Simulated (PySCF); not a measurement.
# As2 (SMILES [As]#[As]): levels of theory compared

Wanted: a comparison of 6 runs (HF/STO-3G, HF/3-21G, B3LYP/6-31G*, B2PLYP/def2-TZVPPD, CAM-B3LYP/def2-TZVPPD, wB97M-V/def2-TZVPPD) of As2. 

Program for the calculation: PySCF 2.14.0.

1 further run of the same task is left out (set aside as unsound or not needed).

**What is known from experiment.**

The values describe the free arsenic dimer and come from reference works. For the ground state, X ¹Σg⁺, the compiled equilibrium bond length is 2.103 Å [1] and the compiled harmonic frequency ωe is 429.6 cm⁻¹ [1]. Both refer to the minimum of the potential curve, so a computed bond length and harmonic frequency can be set directly beside them.

The dissociation energy is given as 3.96 eV [1], 91 kcal/mol [3] and 91.6 kcal/mol [4], the last being an old compiled value. The three agree to within 1 kcal/mol, but reference works often draw on the same measurements, so this need not be independent confirmation. The energy is that of breaking the whole triple bond, and the separated atoms have to be computed in their spin-polarised quartet ground state.

The first ionisation potential is compiled as 9.69 eV [2]. It is a difference in total energy between cation and molecule, not an orbital energy.

The enthalpy of formation of the gas from the elements is listed as 53.30 kcal/mol at 0 K [5] and 53.1 kcal/mol at 298.15 K [5]. These are old values and later evaluations are lower, so neither is a sound benchmark. The comparison would also test the description of solid arsenic, the reference state, as much as that of the molecule.

Sources

[1] a printed reference work, on molecular orbitals and spectroscopic parameters of dimers
[2] a printed reference work, on ionic radii, ionisation potentials and electron affinities
[3] a printed reference work, on polar covalent bond energies of small molecules
[4] a printed reference work, on covalent bond energies and electronegativity of elements
[5] a printed reference work, on standard thermochemical data for arsenic and barium compounds

This is context; the session makes no direct comparison.

## Step 1: Starting point

The species is As2 (2 atoms), meant as a singlet with charge 0. SMILES: `[As]#[As]`. Geometry: relaxed at PBE0-D4/def2-TZVP.

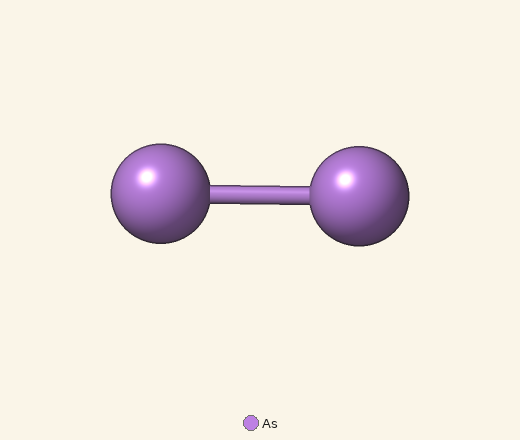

Viewed from a chosen angle; arsenic purple.

## Step 2: A single-point energy at HF/STO-3G (run 1)

Input file input.xyz:

```xyz
2
As2
As     0.000000     0.000000     0.002480
As     0.000000     0.000000     2.091490
```

Input file input.py:

```python
from pyscf import gto, scf

mol = gto.M(
    atom='input.xyz',
    basis='sto-3g',
    charge=0,
    verbose=3,
    max_memory=1860,
)

myscf = scf.RHF(mol)
myscf.conv_tol = 1e-10
myscf.kernel()
if not myscf.converged:
    myscf = myscf.newton().run(myscf.mo_coeff, myscf.mo_occ)

etot = myscf.e_tot
print('Final energy', etot)
```

Started as:

```
$ OMP_NUM_THREADS=1 python input.py
```

The log of the run:

```text
converged SCF energy = -4418.55157538315
Final energy -4418.551575383151
```

Run time: 0.54 s. Hardware: 1 thread of Arm Neoverse V2, shared host; peak memory 0.1 GiB.

## Step 3: The energy at HF/3-21G (run 2)

Input file input.py:

```python
# As2
from pyscf import gto

mol = gto.M(
    atom='As 0.000000 -0.000000 0.002480; As -0.000000 0.000000 2.091490',
    verbose=4,
    max_memory=1860,
    basis='3-21g',
    charge=0,
)

hf = mol.RHF()
hf.conv_tol = 1e-10
hf.kernel()
if not hf.converged:
    hf = hf.newton().run(hf.mo_coeff, hf.mo_occ)

energy = hf.e_tot
print('E(%s) = %.9f' % ('HF', energy))
```

Started as:

```
$ OMP_NUM_THREADS=1 python input.py
```

The log of the run:

```text
PySCF version 2.14.0

[INPUT] num. atoms = 2
[INPUT] num. electrons = 66
[INPUT] charge = 0
[INPUT] spin (= nelec alpha-beta = 2S) = 0
[INPUT] symmetry False subgroup None
[INPUT] Mole.unit = angstrom
[INPUT] Symbol           X                Y                Z      unit          X                Y                Z       unit  Magmom
[INPUT]  1 As     0.000000000000   0.000000000000   0.002480000000 AA    0.000000000000   0.000000000000   0.004686520789 Bohr   0.0
[INPUT]  2 As     0.000000000000   0.000000000000   2.091490000000 AA    0.000000000000   0.000000000000   3.952343292267 Bohr   0.0

nuclear repulsion = 275.859848776157
number of shells = 20
number of NR pGTOs = 108
number of NR cGTOs = 44
basis = 3-21g
ecp = {}

******** <class 'pyscf.scf.hf.RHF'> ********
method = RHF
initial guess = minao
damping factor = 0
level_shift factor = 0
DIIS = <class 'pyscf.scf.diis.CDIIS'>
diis_start_cycle = 1
diis_space = 8
diis_damp = 0
SCF conv_tol = 1e-10
SCF conv_tol_grad = None
SCF max_cycles = 50
direct_scf = True
direct_scf_tol = 1e-13
Set gradient conv threshold to 1e-05
Initial guess from minao.
init E= -4442.67887796386
  HOMO = -0.330124700885687  LUMO = -0.123689155125419  gap/eV = 5.61740
cycle= 1 E= -4446.84014274661  delta_E= -4.16  |g|= 0.123  |ddm|= 1.85
  HOMO = -0.337193225781517  LUMO = 0.016567987609351  gap/eV = 9.62633
cycle= 2 E= -4446.84396600381  delta_E= -0.00382  |g|= 0.0174  |ddm|= 0.222
  HOMO = -0.345032376824556  LUMO = 0.00933173366890116  gap/eV = 9.64274
cycle= 3 E= -4446.84416177902  delta_E= -0.000196  |g|= 0.00479  |ddm|= 0.0484
  HOMO = -0.344416836473935  LUMO = 0.00984166874717202  gap/eV = 9.63986
cycle= 4 E= -4446.84417918022  delta_E= -1.74e-05  |g|= 0.000351  |ddm|= 0.0188
  HOMO = -0.344571222299196  LUMO = 0.00972344162550007  gap/eV = 9.64085
cycle= 5 E= -4446.84417925954  delta_E= -7.93e-08  |g|= 3.11e-05  |ddm|= 0.00127
  HOMO = -0.344559127775561  LUMO = 0.00973461697334825  gap/eV = 9.64082
cycle= 6 E= -4446.84417926004  delta_E= -5.04e-10  |g|= 2.44e-06  |ddm|= 0.000106
  HOMO = -0.344559364855382  LUMO = 0.00973407341552346  gap/eV = 9.64082
cycle= 7 E= -4446.84417926004  delta_E= -9.09e-13  |g|= 2.56e-07  |ddm|= 9.31e-06
  HOMO = -0.344559316636624  LUMO = 0.00973409057664186  gap/eV = 9.64081
Extra cycle  E= -4446.84417926004  delta_E= 1.82e-12  |g|= 6.34e-08  |ddm|= 7.91e-07
converged SCF energy = -4446.84417926004
E(HF) = -4446.844179260
```

Run time: 0.66 s. Hardware: 1 thread of Arm Neoverse V2, shared host; peak memory 0.12 GiB.

Runs 3 to 5 aren't shown in full; the table further down has their settings and results.

## Step 4: A single-point energy at wB97M-V/def2-TZVPPD (run 6)

Input file run.py:

```python
# As2
from pyscf import gto, dft

mol = gto.M(
    atom='As 0.000000 -0.000000 0.002480; As -0.000000 0.000000 2.091490',
    basis='def2-tzvppd',
    max_memory=1860,
    verbose=4,
)

mf = dft.RKS(mol)
mf.xc = 'wb97m-v'
mf.nlcgrids.level = 1
mf.grids.level = 5
mf.conv_tol = 1e-10
mf.kernel()
if not mf.converged:
    mf = mf.newton().run(mf.mo_coeff, mf.mo_occ)

e_tot = mf.e_tot
print(f'total energy: {e_tot:.8f} hartree')
```

Started as:

```
$ OMP_NUM_THREADS=1 python run.py
```

The log of the run:

```text
PySCF version 2.14.0

[INPUT] num. atoms = 2
[INPUT] num. electrons = 66
[INPUT] charge = 0
[INPUT] spin (= nelec alpha-beta = 2S) = 0
[INPUT] symmetry False subgroup None
[INPUT] Mole.unit = angstrom
[INPUT] Symbol           X                Y                Z      unit          X                Y                Z       unit  Magmom
[INPUT]  1 As     0.000000000000   0.000000000000   0.002480000000 AA    0.000000000000   0.000000000000   0.004686520789 Bohr   0.0
[INPUT]  2 As     0.000000000000   0.000000000000   2.091490000000 AA    0.000000000000   0.000000000000   3.952343292267 Bohr   0.0

nuclear repulsion = 275.859848776157
number of shells = 36
number of NR pGTOs = 218
number of NR cGTOs = 108
basis = def2-tzvppd
ecp = {}

[... 61 lines left out ...]
converged SCF energy = -4471.51235289301
total energy: -4471.51235289 hartree
```

Run time: 38 s. Hardware: 1 thread of Arm Neoverse V2, shared host; peak memory 0.58 GiB.

## Step 5: The series

```csv
run,level,integration grid,frozen core orbitals,energy (Eh),dipole moment (D),HOMO energy (eV),LUMO energy (eV),wall time
1,HF/STO-3G,–,–,-4418.551575,0.00,-6.20,4.47,0.54 s
2,HF/3-21G,–,–,-4446.844179,0.00,-9.38,0.26,0.66 s
3,B3LYP/6-31G* (spherical functions),5,–,-4471.264646,0.00,-7.23,-2.80,4.5 s
4,B2PLYP/def2-TZVPPD,5,18,-4471.029363,0.00,-8.09,-1.57,9.6 s
5,CAM-B3LYP/def2-TZVPPD,5,–,-4472.000727,0.00,-8.57,-1.65,21 s
6,wB97M-V/def2-TZVPPD,5,–,-4471.512353,0.00,-9.39,-0.76,38 s
```

## Step 6: Outcome

```
            quantity           value
 run 6: total energy  -4471.51235 Eh
run 6: dipole moment          0.00 D
  run 6: HOMO energy        -9.39 eV
  run 6: LUMO energy        -0.76 eV
run 6: HOMO–LUMO gap         8.63 eV
```

What this shows: The HOMO–LUMO gap runs from 4.43 eV (B3LYP/6-31G*) to 10.67 eV (HF/STO-3G). The two ends differ in method and basis. Totals of different functionals can't be ranked against each other. In run 1 the basis is minimal, so the values are rough. All runs together took 75 s, the longest 38 s.
